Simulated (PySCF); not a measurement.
# H4Si: levels of theory

The task, for H4Si: compare levels of theory; the runs are relaxation and vibrations and intensities.

Method: relaxation, HF, aug-cc-pvtz, and further levels as typed in the inputs, in PySCF 2.14.0.

**Experimental background.**

All values here are for the gas-phase molecule and come from reference works, so they suit general comparison rather than fine tests. The Si–H bond length is given as 1.480 ± 0.005 Å [3], with 1.479 Å [1] and 1.481 Å [2] beside it.

The vibrational fundamentals include the symmetric stretch ν₁ (a₁) at 2187.0 cm⁻¹, the antisymmetric stretch ν₃ (t₂) at 2190.6 cm⁻¹ and the bend ν₄ (t₂) at 914.2 cm⁻¹ [7]. Anharmonicity puts the observed stretches roughly 80 cm⁻¹ below harmonic frequencies, far more than the gap between the two.

The standard enthalpy of formation of the gas is 34.3 kJ/mol [4]; another compilation gives 8.2 kcal/mol at 298.15 K [6], which is the same value within rounding. Relative to a static reaction energy from solid silicon and H₂, zero-point motion raises the enthalpy by about 20 kJ/mol, and thermal terms at room temperature lower it by about 10 kJ/mol.

The first ionisation energy is 11.00 ± 0.02 eV [10]. This corresponds to the adiabatic threshold; vertical ionisation lies more than 1 eV higher, because the cation distorts strongly from the tetrahedral shape.

For the Si 2p core level, Rydberg series limits in soft X-ray absorption lie at 107.2 eV (2p₃/₂) and 107.8 eV (2p₁/₂) [9]. The difference of 0.6 eV is the spin-orbit splitting. Photoelectron spectroscopy gives a Si 2p binding energy of 107.1 eV [12], slightly below both limits.

Gas-kinetic measurements give Arrhenius activation energies for hydrogen abstraction. For attack by CF₃ they are 4.9 kcal/mol with SiH₄ and 6.0 kcal/mol with SiD₄; for CH₃ they are 6.9 and 8.2 kcal/mol [8]. Deuteration thus raises the activation energy by 1.1 and 1.3 kcal/mol, in the direction expected from the lower zero-point energy of the Si–D bond. These are fitted rate parameters, not classical barrier heights.

The remaining values are less secure. The bend ν₂ (e) is listed at 974.6 cm⁻¹ [7], a little above the usual value of about 970 cm⁻¹. Stretching frequencies of 2180 cm⁻¹ (symmetric) and 2183 cm⁻¹ (antisymmetric) [1] are old and several cm⁻¹ too low. A formation enthalpy of 30.54 kJ/mol [5] is likewise an older figure, below the now usual 34 kJ/mol. The average dipole polarizability of 5.44 × 10⁻²⁴ cm³ [11] is unusually high, the usual value being about 4.8 × 10⁻²⁴ cm³.

Sources

[1] a printed reference work, on XH stretching frequencies of simple hydrides
[2] a printed reference work, on equilibrium geometries of small hydride molecules
[3] a printed reference work, on bond lengths and angles of inorganic molecules
[4] a printed reference work, on standard thermodynamic data of inorganic substances
[5] a printed reference work, on standard thermochemical data of inorganic and organic substances
[6] a printed reference work, on standard thermochemical properties of inorganic compounds
[7] a printed reference work, on vibrational frequencies of small polyatomic molecules
[8] a printed reference work, on gas-phase hydrogen abstraction by radicals from silanes
[9] a printed reference work, on synchrotron absorption and photoionization spectroscopy of molecules
[10] a printed reference work, on ionisation energies of gas-phase atoms and small molecules
[11] a printed reference work, on average electric dipole polarizabilities of molecules
[12] a printed reference work, on core-level binding energies from photoelectron spectroscopy

The runs below aren't set against these values.

## Step 1: The system as given

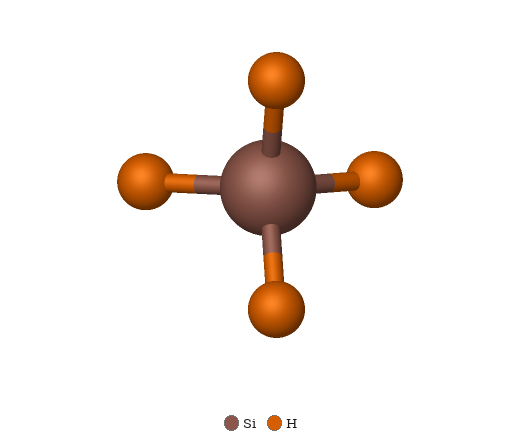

Start, viewed from a chosen angle; silicon brown, hydrogen orange.

Structure file:

```xyz
5

Si    0.0000    0.0000    0.0000
H     0.8550    0.8550    0.8550
H    -0.8550   -0.8550    0.8550
H    -0.8550    0.8550   -0.8550
H     0.8550   -0.8550   -0.8550
```

## Step 2: Relaxation: H4Si

run.py

```python
from pyscf import gto, scf
from pyscf.geomopt.geometric_solver import optimize
mol = gto.M(atom="mol.xyz", basis="aug-cc-pvtz", verbose=4)
mf = scf.RHF(mol).run(conv_tol=1e-9)
m = optimize(mf, maxsteps=60)
print("optimised structure (A):")
for k in range(m.natm): print(m.atom_symbol(k), *(f"{x:.8f}" for x in m.atom_coords(unit="A")[k]))
```

Run with:

```sh
python run.py
```

Output:

```text
[INPUT] num. atoms = 5
[INPUT] num. electrons = 18
[INPUT] charge = 0
[INPUT] spin (= nelec alpha-beta = 2S) = 0
[INPUT] symmetry False subgroup None
[INPUT] Mole.unit = angstrom
[INPUT] Symbol           X                Y                Z      unit          X                Y                Z       unit  Magmom
[INPUT]  1 Si     0.000000000000   0.000000000000   0.000000000000 AA    0.000000000000   0.000000000000   0.000000000000 Bohr   0.0
[INPUT]  2 H      0.855000000000   0.855000000000   0.855000000000 AA    1.615715836503   1.615715836503   1.615715836503 Bohr   0.0
[INPUT]  3 H     -0.855000000000  -0.855000000000   0.855000000000 AA   -1.615715836503  -1.615715836503   1.615715836503 Bohr   0.0
[INPUT]  4 H     -0.855000000000   0.855000000000  -0.855000000000 AA   -1.615715836503   1.615715836503  -1.615715836503 Bohr   0.0
[INPUT]  5 H      0.855000000000  -0.855000000000  -0.855000000000 AA    1.615715836503  -1.615715836503  -1.615715836503 Bohr   0.0

nuclear repulsion = 21.3236354065482
number of shells = 49
number of NR pGTOs = 175
number of NR cGTOs = 142
basis = aug-cc-pvtz
ecp = {}

******** <class 'pyscf.scf.hf.RHF'> ********
method = RHF
initial guess = minao
damping factor = 0
level_shift factor = 0
DIIS = <class 'pyscf.scf.diis.CDIIS'>
diis_start_cycle = 1
diis_space = 8
diis_damp = 0
SCF conv_tol = 1e-09
SCF conv_tol_grad = None
SCF max_cycles = 50
direct_scf = True
direct_scf_tol = 1e-13
Set gradient conv threshold to 3.16228e-05
Initial guess from minao.
init E= -290.851745970797
  HOMO = -0.40284734326667  LUMO = 0.0270761097800527  gap/eV = 11.69881
cycle= 1 E= -291.243185962034  delta_E= -0.391  |g|= 0.178  |ddm|= 1.83
  HOMO = -0.497685001987906  LUMO = 0.0304163301715281  gap/eV = 14.37037
cycle= 2 E= -291.259235849965  delta_E= -0.016  |g|= 0.0489  |ddm|= 0.771
  HOMO = -0.483102669882578  LUMO = 0.0317856276298443  gap/eV = 14.01082
cycle= 3 E= -291.260753546166  delta_E= -0.00152  |g|= 0.0138  |ddm|= 0.214
  HOMO = -0.48549889114407  LUMO = 0.0318133574258574  gap/eV = 14.07678
cycle= 4 E= -291.260845403586  delta_E= -9.19e-05  |g|= 0.00203  |ddm|= 0.0685
  HOMO = -0.486153150746459  LUMO = 0.0317908964350728  gap/eV = 14.09398
cycle= 5 E= -291.260848879605  delta_E= -3.48e-06  |g|= 0.000437  |ddm|= 0.0196
  HOMO = -0.4861131227277  LUMO = 0.0317912685653461  gap/eV = 14.09290
cycle= 6 E= -291.260849053604  delta_E= -1.74e-07  |g|= 4.29e-05  |ddm|= 0.00359
  HOMO = -0.486114414512614  LUMO = 0.0317907563781397  gap/eV = 14.09292
cycle= 7 E= -291.260849055073  delta_E= -1.47e-09  |g|= 3.11e-06  |ddm|= 0.000123
  HOMO = -0.486114467010619  LUMO = 0.0317906459478419  gap/eV = 14.09292
cycle= 8 E= -291.260849055083  delta_E= -1e-11  |g|= 2.51e-07  |ddm|= 4.52e-05
  HOMO = -0.486114532096023  LUMO = 0.031790644474869  gap/eV = 14.09292
Extra cycle  E= -291.260849055081  delta_E= 2.27e-12  |g|= 6.41e-08  |ddm|= 4.09e-06
converged SCF energy = -291.260849055081
Create scanner for <class 'pyscf.grad.rhf.Gradients'>
Create scanner for <class 'pyscf.scf.hf.RHF'>

Geometry optimization cycle 1
Cartesian coordinates (Angstrom)
 Atom        New coordinates             dX        dY        dZ
  Si   0.000000   0.000000   0.000000    0.000000  0.000000  0.000000
   H   0.855000   0.855000   0.855000    0.000000  0.000000  0.000000
   H  -0.855000  -0.855000   0.855000    0.000000  0.000000  0.000000
   H  -0.855000   0.855000  -0.855000    0.000000  0.000000  0.000000
   H   0.855000  -0.855000  -0.855000    0.000000  0.000000  0.000000

WARN: Mole.unit (angstrom) is changed to Bohr

New geometry
   1 Si     0.000000000000   0.000000000000   0.000000000000 AA    0.000000000000   0.000000000000   0.000000000000 Bohr
   2 H      0.855000000000   0.855000000000   0.855000000000 AA    1.615715836503   1.615715836503   1.615715836503 Bohr
   3 H     -0.855000000000  -0.855000000000   0.855000000000 AA   -1.615715836503  -1.615715836503   1.615715836503 Bohr
   4 H     -0.855000000000   0.855000000000  -0.855000000000 AA   -1.615715836503   1.615715836503  -1.615715836503 Bohr
   5 H      0.855000000000  -0.855000000000  -0.855000000000 AA    1.615715836503  -1.615715836503  -1.615715836503 Bohr

******** <class 'pyscf.scf.hf.RHF_Scanner'> ********
method = RHF_Scanner
initial guess = minao
damping factor = 0
level_shift factor = 0
DIIS = <class 'pyscf.scf.diis.CDIIS'>
diis_start_cycle = 1
diis_space = 8
diis_damp = 0
SCF conv_tol = 1e-09
SCF conv_tol_grad = None
SCF max_cycles = 50
direct_scf = True
direct_scf_tol = 1e-13
Set gradient conv threshold to 3.16228e-05
init E= -291.260849055081
  HOMO = -0.486114540987682  LUMO = 0.0317906434472413  gap/eV = 14.09292
cycle= 1 E= -291.260849055082  delta_E= -9.09e-13  |g|= 1.71e-08  |ddm|= 1.02e-06
  HOMO = -0.486114543583861  LUMO = 0.0317906431505381  gap/eV = 14.09292
Extra cycle  E= -291.260849055084  delta_E= -1.99e-12  |g|= 4.72e-09  |ddm|= 2.65e-07
converged SCF energy = -291.260849055084

******** <class 'pyscf.grad.rhf.Gradients_Scanner'> for <class 'pyscf.scf.hf.RHF_Scanner'> ********
unit = Eh/Bohr
--------------- RHF_Scanner gradients ---------------
         x                y                z
0 Si     0.0000000000    -0.0000000000    -0.0000000000
1 H     0.0006243051     0.0006243051     0.0006243051
2 H    -0.0006243051    -0.0006243051     0.0006243051
3 H    -0.0006243051     0.0006243051    -0.0006243051
4 H     0.0006243051    -0.0006243051    -0.0006243051
----------------------------------------------
cycle 1: E = -291.260849055  dE = -291.261  norm(grad) = 0.00216266

Geometry optimization cycle 2
Cartesian coordinates (Angstrom)
 Atom        New coordinates             dX        dY        dZ
  Si   0.000000   0.000000   0.000000    0.000000  0.000000  0.000000
   H   0.853137   0.853137   0.853137   -0.001863 -0.001863 -0.001863
   H  -0.853137  -0.853137   0.853137    0.001863  0.001863 -0.001863
   H  -0.853137   0.853137  -0.853137    0.001863 -0.001863  0.001863
   H   0.853137  -0.853137  -0.853137   -0.001863  0.001863  0.001863
New geometry
   1 Si     0.000000000000   0.000000000000   0.000000000000 AA    0.000000000000   0.000000000001   0.000000000001 Bohr
   2 H      0.853136721026   0.853136721026   0.853136721026 AA    1.612194749548   1.612194749549   1.612194749548 Bohr
   3 H     -0.853136721025  -0.853136721025   0.853136721026 AA   -1.612194749547  -1.612194749547   1.612194749549 Bohr
   4 H     -0.853136721025   0.853136721026  -0.853136721025 AA   -1.612194749547   1.612194749548  -1.612194749547 Bohr
   5 H      0.853136721026  -0.853136721025  -0.853136721025 AA    1.612194749548  -1.612194749547  -1.612194749547 Bohr

******** <class 'pyscf.scf.hf.RHF_Scanner'> ********
method = RHF_Scanner
initial guess = minao
damping factor = 0
level_shift factor = 0
DIIS = <class 'pyscf.scf.diis.CDIIS'>
diis_start_cycle = 1
diis_space = 8
diis_damp = 0
SCF conv_tol = 1e-09
SCF conv_tol_grad = None
SCF max_cycles = 50
direct_scf = True
direct_scf_tol = 1e-13
Set gradient conv threshold to 3.16228e-05
init E= -291.266974805087
  HOMO = -0.484105836090954  LUMO = 0.0329353708599722  gap/eV = 14.06941
cycle= 1 E= -291.260858361426  delta_E= 0.00612  |g|= 0.00194  |ddm|= 0.0698
  HOMO = -0.486863751517981  LUMO = 0.0318003753848046  gap/eV = 14.11357
cycle= 2 E= -291.26086010823  delta_E= -1.75e-06  |g|= 0.000379  |ddm|= 0.0128
  HOMO = -0.486568174566309  LUMO = 0.031816573551346  gap/eV = 14.10597
cycle= 3 E= -291.260860155996  delta_E= -4.78e-08  |g|= 9.38e-05  |ddm|= 0.000899
  HOMO = -0.486562621259926  LUMO = 0.0318181413301843  gap/eV = 14.10586
cycle= 4 E= -291.260860159519  delta_E= -3.52e-09  |g|= 2.02e-05  |ddm|= 0.000201
  HOMO = -0.486561428318157  LUMO = 0.0318186713223589  gap/eV = 14.10584
cycle= 5 E= -291.260860159787  delta_E= -2.68e-10  |g|= 2.42e-06  |ddm|= 0.000152
  HOMO = -0.486561704094561  LUMO = 0.0318186888018701  gap/eV = 14.10585
Extra cycle  E= -291.260860159791  delta_E= -3.64e-12  |g|= 7.47e-07  |ddm|= 3.54e-05
converged SCF energy = -291.260860159791

******** <class 'pyscf.grad.rhf.Gradients_Scanner'> for <class 'pyscf.scf.hf.RHF_Scanner'> ********
unit = Eh/Bohr
--------------- RHF_Scanner gradients ---------------
         x                y                z
0 Si    -0.0000000000    -0.0000000000    -0.0000000000
1 H    -0.0001003347    -0.0001003347    -0.0001003347
2 H     0.0001003347     0.0001003347    -0.0001003347
3 H     0.0001003347    -0.0001003347     0.0001003347
4 H    -0.0001003347     0.0001003347     0.0001003347
----------------------------------------------
cycle 2: E = -291.26086016  dE = -1.11047e-05  norm(grad) = 0.00034757

Geometry optimization cycle 3
Cartesian coordinates (Angstrom)
 Atom        New coordinates             dX        dY        dZ
  Si   0.000000   0.000000   0.000000    0.000000  0.000000  0.000000
   H   0.853395   0.853395   0.853395    0.000258  0.000258  0.000258
   H  -0.853395  -0.853395   0.853395   -0.000258 -0.000258  0.000258
   H  -0.853395   0.853395  -0.853395   -0.000258  0.000258 -0.000258
   H   0.853395  -0.853395  -0.853395    0.000258 -0.000258 -0.000258
New geometry
   1 Si     0.000000000000   0.000000000001   0.000000000000 AA    0.000000000000   0.000000000001   0.000000000001 Bohr
   2 H      0.853394713333   0.853394713334   0.853394713333 AA    1.612682284351   1.612682284352   1.612682284351 Bohr
   3 H     -0.853394713332  -0.853394713332   0.853394713334 AA   -1.612682284350  -1.612682284349   1.612682284352 Bohr
   4 H     -0.853394713333   0.853394713333  -0.853394713333 AA   -1.612682284351   1.612682284351  -1.612682284350 Bohr
   5 H      0.853394713333  -0.853394713333  -0.853394713332 AA    1.612682284351  -1.612682284350  -1.612682284350 Bohr

******** <class 'pyscf.scf.hf.RHF_Scanner'> ********
method = RHF_Scanner
initial guess = minao
damping factor = 0
level_shift factor = 0
DIIS = <class 'pyscf.scf.diis.CDIIS'>
diis_start_cycle = 1
diis_space = 8
diis_damp = 0
SCF conv_tol = 1e-09
SCF conv_tol_grad = None
SCF max_cycles = 50
direct_scf = True
direct_scf_tol = 1e-13
Set gradient conv threshold to 3.16228e-05
init E= -291.260006149327
  HOMO = -0.486843031458949  LUMO = 0.0316588313812076  gap/eV = 14.10915
cycle= 1 E= -291.260860416365  delta_E= -0.000854  |g|= 0.000271  |ddm|= 0.00979
  HOMO = -0.486457707756037  LUMO = 0.0318174392580381  gap/eV = 14.10299
cycle= 2 E= -291.260860450372  delta_E= -3.4e-08  |g|= 5.29e-05  |ddm|= 0.00178
  HOMO = -0.48649893040921  LUMO = 0.0318151839650085  gap/eV = 14.10405
cycle= 3 E= -291.260860451302  delta_E= -9.3e-10  |g|= 1.31e-05  |ddm|= 0.000126
  HOMO = -0.48649910422225  LUMO = 0.0318149942828754  gap/eV = 14.10405
Extra cycle  E= -291.260860451367  delta_E= -6.53e-11  |g|= 3.27e-06  |ddm|= 2.83e-05
converged SCF energy = -291.260860451367

******** <class 'pyscf.grad.rhf.Gradients_Scanner'> for <class 'pyscf.scf.hf.RHF_Scanner'> ********
unit = Eh/Bohr
--------------- RHF_Scanner gradients ---------------
         x                y                z
0 Si    -0.0000000000    -0.0000000000     0.0000000000
1 H     0.0000009474     0.0000009474     0.0000009474
2 H    -0.0000009474    -0.0000009474     0.0000009474
3 H    -0.0000009474     0.0000009474    -0.0000009474
4 H     0.0000009474    -0.0000009474    -0.0000009474
----------------------------------------------
cycle 3: E = -291.260860451  dE = -2.91576e-07  norm(grad) = 3.28204e-06
optimised structure (A):
Si 0.00000000 0.00000000 0.00000000
H 0.85339471 0.85339471 0.85339471
H -0.85339471 -0.85339471 0.85339471
H -0.85339471 0.85339471 -0.85339471
H 0.85339471 -0.85339471 -0.85339471
```

It took 19 s on 2 threads of Intel Xeon 6975P-C (Granite Rapids), shared host.

## Step 3: Vibrations and intensities: vibrations and intensities, HF, aug-cc-pvtz

It takes the final geometry of step 2.

run.py

```python
from pyscf import gto, scf
from pyscf.hessian import thermo
import numpy as np
mol = gto.M(atom="mol.xyz", basis="aug-cc-pvtz", verbose=4)
mf = scf.RHF(mol).run(conv_tol=1e-9)
mol.verbose = 0; x = mol.atom_coords(); n = x.size; h = np.zeros((n, n + 3))
def point(d):  # for finite differences of the forces
    m = mol.set_geom_(x + d.reshape(-1, 3), unit="Bohr", inplace=False); s = scf.RHF(m)
    s.run(mf.make_rdm1(), conv_tol=1e-10); g = s.nuc_grad_method()
    return np.append(g.kernel(), s.dip_moment(unit="AU", verbose=0))
for k in range(n): d = np.zeros(n); d[k] = 0.01; h[k] = (point(d) - point(-d)) / 0.02
H = (h[:, :n] + h[:, :n].T) / 2
f = thermo.harmonic_analysis(mol, H.reshape(mol.natm, 3, mol.natm, 3).transpose(0, 2, 1, 3))
print("harmonic vibrations: frequency (1/cm), infrared intensity (km/mol)")
for w, q in zip(f["freq_wavenumber"], f["norm_mode"]): t = q.ravel() @ h[:, n:]; print(f"  {w.real - w.imag:9.2f} {974.88 * t @ t:9.2f}")
```

Run with:

```sh
python run.py
```

Output:

```text
[INPUT] num. atoms = 5
[INPUT] num. electrons = 18
[INPUT] charge = 0
[INPUT] spin (= nelec alpha-beta = 2S) = 0
[INPUT] symmetry False subgroup None
[INPUT] Mole.unit = angstrom
[INPUT] Symbol           X                Y                Z      unit          X                Y                Z       unit  Magmom
[INPUT]  1 Si     0.000000000000   0.000000000000   0.000000000000 AA    0.000000000000   0.000000000000   0.000000000000 Bohr   0.0
[INPUT]  2 H      0.853394710000   0.853394710000   0.853394710000 AA    1.612682278053   1.612682278053   1.612682278053 Bohr   0.0
[INPUT]  3 H     -0.853394710000  -0.853394710000   0.853394710000 AA   -1.612682278053  -1.612682278053   1.612682278053 Bohr   0.0
[INPUT]  4 H     -0.853394710000   0.853394710000  -0.853394710000 AA   -1.612682278053   1.612682278053  -1.612682278053 Bohr   0.0
[INPUT]  5 H      0.853394710000  -0.853394710000  -0.853394710000 AA    1.612682278053  -1.612682278053  -1.612682278053 Bohr   0.0

nuclear repulsion = 21.3637465277921
number of shells = 49
number of NR pGTOs = 175
number of NR cGTOs = 142
basis = aug-cc-pvtz
ecp = {}

******** <class 'pyscf.scf.hf.RHF'> ********
method = RHF
initial guess = minao
damping factor = 0
level_shift factor = 0
DIIS = <class 'pyscf.scf.diis.CDIIS'>
diis_start_cycle = 1
diis_space = 8
diis_damp = 0
SCF conv_tol = 1e-09
SCF conv_tol_grad = None
SCF max_cycles = 50
direct_scf = True
direct_scf_tol = 1e-13
Set gradient conv threshold to 3.16228e-05
[... 1 set-up line as earlier in the session ...]
init E= -290.856647243078
  HOMO = -0.403548535596425  LUMO = 0.0271329153350131  gap/eV = 11.71944
cycle= 1 E= -291.243219684287  delta_E= -0.387  |g|= 0.178  |ddm|= 1.85
  HOMO = -0.498043995109782  LUMO = 0.0304542107341881  gap/eV = 14.38117
cycle= 2 E= -291.259247546061  delta_E= -0.016  |g|= 0.0489  |ddm|= 0.794
  HOMO = -0.483485108959654  LUMO = 0.0318106776924196  gap/eV = 14.02191
cycle= 3 E= -291.260765471573  delta_E= -0.00152  |g|= 0.0138  |ddm|= 0.222
  HOMO = -0.48588622328362  LUMO = 0.0318372934120763  gap/eV = 14.08797
cycle= 4 E= -291.260856780779  delta_E= -9.13e-05  |g|= 0.00203  |ddm|= 0.0704
  HOMO = -0.486538959273199  LUMO = 0.0318151176185317  gap/eV = 14.10513
cycle= 5 E= -291.260860276512  delta_E= -3.5e-06  |g|= 0.000436  |ddm|= 0.0201
  HOMO = -0.486498381290731  LUMO = 0.0318155109264655  gap/eV = 14.10404
cycle= 6 E= -291.260860449911  delta_E= -1.73e-07  |g|= 4.28e-05  |ddm|= 0.00366
  HOMO = -0.486499696780259  LUMO = 0.0318150000613002  gap/eV = 14.10406
cycle= 7 E= -291.260860451368  delta_E= -1.46e-09  |g|= 3.1e-06  |ddm|= 0.000126
  HOMO = -0.486499753635657  LUMO = 0.0318148904688424  gap/eV = 14.10406
cycle= 8 E= -291.260860451377  delta_E= -8.98e-12  |g|= 2.5e-07  |ddm|= 4.53e-05
  HOMO = -0.486499818415475  LUMO = 0.0318148890143597  gap/eV = 14.10406
Extra cycle  E= -291.260860451377  delta_E= 6.25e-13  |g|= 6.39e-08  |ddm|= 4.14e-06
converged SCF energy = -291.260860451377
harmonic vibrations: frequency (1/cm), infrared intensity (km/mol)
    1005.55    179.99
    1005.55    179.99
    1005.55    179.99
    1041.81      0.00
    1041.81      0.00
    2318.30    162.16
    2318.30    162.16
    2318.30    162.16
    2328.36      0.00
```

Wall time 3.1 min (2 threads of Intel Xeon 6975P-C (Granite Rapids), shared host).

Harmonic frequencies from the force constants, with isotope-averaged masses (PySCF's default) and rigid motions projected out (i: imaginary):

| mode | cm⁻¹ | IR (km/mol) |
| --- | --- | --- |
| 1 | 1006 | 180.0 |
| 2 | 1006 | 180.0 |
| 3 | 1006 | 180.0 |
| 4 | 1042 | 0.0 |
| 5 | 1042 | 0.0 |
| 6 | 2318 | 162.2 |
| 7 | 2318 | 162.2 |
| 8 | 2318 | 162.2 |
| 9 | 2328 | 0.0 |

(Part 1 of 2 ends here.)
